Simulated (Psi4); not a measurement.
# MP2/pcseg-1 (density fitting with def2-universal-jkfit, density fitting for correlation, sweep point 2) run of H2Se (hydrogen selenide)

Aim: the vertical ionisation energy of H2Se (hydrogen selenide) at MP2/pcseg-1 (density fitting with def2-universal-jkfit, density fitting for correlation, sweep point 2), from 2 runs. 

The results are computed with Psi4 1.11.

2 further runs of the same task are left out: 2 that didn't finish.

**What is known from experiment.**

All values here are for gaseous H₂Se and are taken from reference works.

Infrared spectroscopy gives the three fundamentals of the ground state, X ¹A₁: the symmetric stretch ν₁ at 2344.5 cm⁻¹, the bend ν₂ at 1034.2 cm⁻¹ and the antisymmetric stretch ν₃ at 2357.8 cm⁻¹ [1]. The two stretches are thus only 13.3 cm⁻¹ apart. These are observed transitions, not harmonic wavenumbers. Anharmonicity places the stretches roughly 90 cm⁻¹, and the bend roughly 20 cm⁻¹, below the harmonic values that a static calculation yields.

Infrared and microwave spectroscopy together give the ground-state rotational constants A₀ = 8.1703 cm⁻¹, B₀ = 7.7272 cm⁻¹ and C₀ = 3.9013 cm⁻¹ [1]. They are averaged over the zero-point vibration, which makes C₀ slightly smaller than the constant of the equilibrium geometry. The same techniques give a ground-state H–Se–H angle of 91° [1].

Other compiled structural data agree closely with this angle, at 91.0° [3] and 90.6° [5]. The Se–H bond length is listed as 1.46 Å [3] and as 1.47 Å [4]; the longer figure is an old one, and the usual length is 1.46 Å. The compiled angles and lengths describe the geometry well enough for a general check, but they are not a fine test of a calculated structure.

Ultraviolet absorption shows a diffuse A–X band with its maximum at 1970 Å [1], or about 6.3 eV. This is the position of greatest absorption, not the origin of the electronic transition. Rydberg series in the ultraviolet converge to a first ionisation potential of 9.881 eV [1]. Another compiled value for the first ionisation energy is 9.892 ± 0.005 eV [2], higher by 0.011 eV, or about twice the quoted uncertainty.

For the electric dipole moment, a compiled value of 0.4 D [3] is old and coarse. It is well below the usual value of about 0.63 D and is a poor reference for a calculated moment.

Sources

[1] a printed reference work, on molecular constants of electronic states of triatomic hydrides
[2] a printed reference work, on ionisation energies of gas-phase atoms and small molecules
[3] a printed reference work, on dipole moments and bond data of small molecules
[4] a printed reference work, on XH stretching frequencies of simple hydrides
[5] a printed reference work, on bond lengths and angles of gas-phase molecules

This is context; the session makes no direct comparison.

## (1) The structure to begin with

H2Se: 3 atoms, total charge 0, spin state singlet. As SMILES, `[SeH2]`. The shape is that of a PBE0-D4/def2-TZVP optimisation.

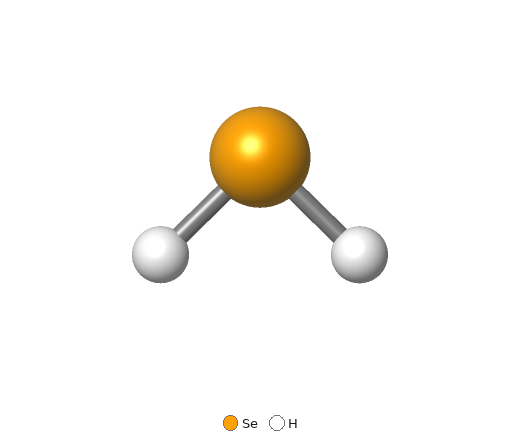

The structure, seen from a chosen angle (selenium orange, hydrogen white).

## (2) A single-point energy at MP2/pcseg-1 (density fitting with def2-universal-jkfit, density fitting for correlation, sweep point 2)

File h2se.dat:

```
memory 1600 MB

molecule molecule1 {
  Se     1.05949385    -0.51910777     0.52948236
  H      0.08585026     2.06335416     0.27189379
  H     -1.14534411    -1.54426529    -0.80135726
  units bohr
  symmetry c1
}

set {
  basis pcseg-1
  puream true
  scf_type df
  num_frozen_docc 9
  df_basis_scf def2-universal-jkfit
}

e, wfn = energy("mp2", return_wfn=True)
```

On the command line:

```bash
psi4 h2se.dat h2se.out -n 1
```

h2se.out:

```text
[...]
  Running in c1 symmetry.
[...]
  Nuclear repulsion =   24.784445213580923
[...]
  Multiplicity = 1
[...]
  Nalpha       = 18
  Nbeta        = 18
[...]
    Number of basis functions: 37
[...]
   @DF-RHF iter   1: -2400.39936896528934   -2.67581e+00   2.11124e-02 DIIS/ADIIS
[...]
   @DF-RHF iter   9: -2400.68918173184238   -5.45697e-12   7.46874e-09 DIIS
[...]
    Orbital Energies [Eh]
    ---------------------
    Doubly Occupied:
       1A   -460.760665     2A    -60.596551     3A    -54.242186
       4A    -54.241728     5A    -54.240838     6A     -8.898239
       7A     -6.660734     8A     -6.657828     9A     -6.651134
      10A     -2.654560    11A     -2.651928    12A     -2.644020
      13A     -2.640584    14A     -2.639857    15A     -0.927850
      16A     -0.553608    17A     -0.476716    18A     -0.358801
[...]
  @DF-RHF Final Energy: -2400.68918173184238
   => Energetics <=
    Nuclear Repulsion Energy =             24.7844452135809235
    One-Electron Energy =               -3393.9515998763226889
    Two-Electron Energy =                 968.4779729308995684
    Total Energy =                      -2400.6891817318419271
[...]
 Multipole Moments:
 ------------------------------------------------------------------------------------
     Multipole            Electronic (a.u.)      Nuclear  (a.u.)        Total (a.u.)
 ------------------------------------------------------------------------------------
 L = 1.  Multiply by 2.5417464519 to convert [e a0] to [Debye]
 Dipole X            :          1.6123595           -1.9780759           -0.3657164
 Dipole Y            :         -0.7104646            0.8716104            0.1611458
 Dipole Z            :          0.0000000           -0.0000000            0.0000000
 Magnitude           :                                                    0.3996454
[...]
```

Run time: 2.9 s. Hardware: 1 thread of Intel Xeon at 2.70GHz, shared host; peak memory 0.2 GiB.

## (3) The doublet cation at the same level

File calc.in:

```
memory 1.6 GB

molecule {
  1 2
  Se     1.05949385    -0.51910777     0.52948236
  H      0.08585026     2.06335416     0.27189379
  H     -1.14534411    -1.54426529    -0.80135726
  units bohr
  symmetry c1
}

set {
  reference       uhf
  puream          true
  scf_type        df
  num_frozen_docc 9
  maxiter         100
  df_basis_scf    def2-universal-jkfit
}

e_tot, wfn = energy('mp2/pcseg-1', return_wfn=True)
print_variables()
```

On the command line:

```bash
psi4 -n 1 calc.in calc.out
```

calc.out:

```text
[...]
  Running in c1 symmetry.
[...]
  Nuclear repulsion =   24.784445213580923
[...]
  Multiplicity = 2
[...]
  Nalpha       = 18
  Nbeta        = 17
[...]
    Number of basis functions: 37
[...]
   @DF-UHF iter   1: -2400.21067361590849   -2.48711e+00   1.71023e-02 ADIIS/DIIS
[...]
   @DF-UHF iter  12: -2400.36372730110088    4.54747e-13   2.22643e-09 DIIS
[...]
   @S^2 Observed:                7.610596042E-01
[...]
    Orbital Energies [Eh]
    ---------------------
    Alpha Occupied:
       1A   -461.125215     2A    -60.959548     3A    -54.609085
       4A    -54.603619     5A    -54.602991     6A     -9.264653
       7A     -7.032598     8A     -7.019905     9A     -7.016522
      10A     -3.015999    11A     -3.014061    12A     -3.010409
      13A     -3.007854    14A     -3.004562    15A     -1.291744
      16A     -0.862833    17A     -0.795961    18A     -0.745601
    Alpha Virtual:
      19A     -0.128582    20A     -0.112578    21A      0.131834
      22A      0.144961    23A      0.221680    24A      0.227007
      25A      0.233205    26A      0.275519    27A      0.387371
[...]
  @DF-UHF Final Energy: -2400.36372730110088
   => Energetics <=
    Nuclear Repulsion Energy =             24.7844452135809235
    One-Electron Energy =               -3381.2912901058880379
    Two-Electron Energy =                 956.1431175912059643
    Total Energy =                      -2400.3637273011008801
  UHF NO Occupations:
  HONO-2 :   16  A 1.9989582
  HONO-1 :   17  A 1.9959245
[...]
 Multipole Moments:
 ------------------------------------------------------------------------------------
     Multipole            Electronic (a.u.)      Nuclear  (a.u.)        Total (a.u.)
 ------------------------------------------------------------------------------------
 L = 1.  Multiply by 2.5417464519 to convert [e a0] to [Debye]
 Dipole X            :          1.3359322           -1.9780759           -0.6421437
 Dipole Y            :         -0.5886589            0.8716104            0.2829515
 Dipole Z            :          0.0000000           -0.0000000            0.0000000
 Magnitude           :                                                    0.7017194
[...]
```

Wall time 2.9 s (1 thread of Intel Xeon at 2.70GHz, shared host); peak memory 0.2 GiB.

## (4) Outcome

At MP2/pcseg-1 (density fitting with def2-universal-jkfit, density fitting for correlation, sweep point 2), 9 core orbitals frozen:

| quantity | value |
| --- | --- |
| singlet H2Se: total energy | -2400.82298 Eh |
| singlet H2Se: HOMO energy (Hartree–Fock orbitals) | -9.76 eV |
| singlet H2Se: LUMO energy (Hartree–Fock orbitals) | 3.70 eV |
| singlet H2Se: HOMO–LUMO gap (Hartree–Fock orbitals) | 13.46 eV |
| singlet H2Se: correlation energy (9 core orbitals frozen) | -133.8 mEh |
| doublet cation: total energy | -2400.47053 Eh |
| doublet cation: HOMO energy (Hartree–Fock orbitals) (highest over α and β) | -20.29 eV |
| doublet cation: LUMO energy (Hartree–Fock orbitals) (lowest over α and β) | -8.03 eV |
| doublet cation: correlation energy (9 core orbitals frozen) | -106.8 mEh |
| doublet cation: ⟨S²⟩ of the reference determinant | 0.761 |
| vertical ionisation energy (to the doublet cation) | 9.591 eV |

In words: Removing an electron at fixed nuclei costs 9.59 eV (221 kcal/mol).
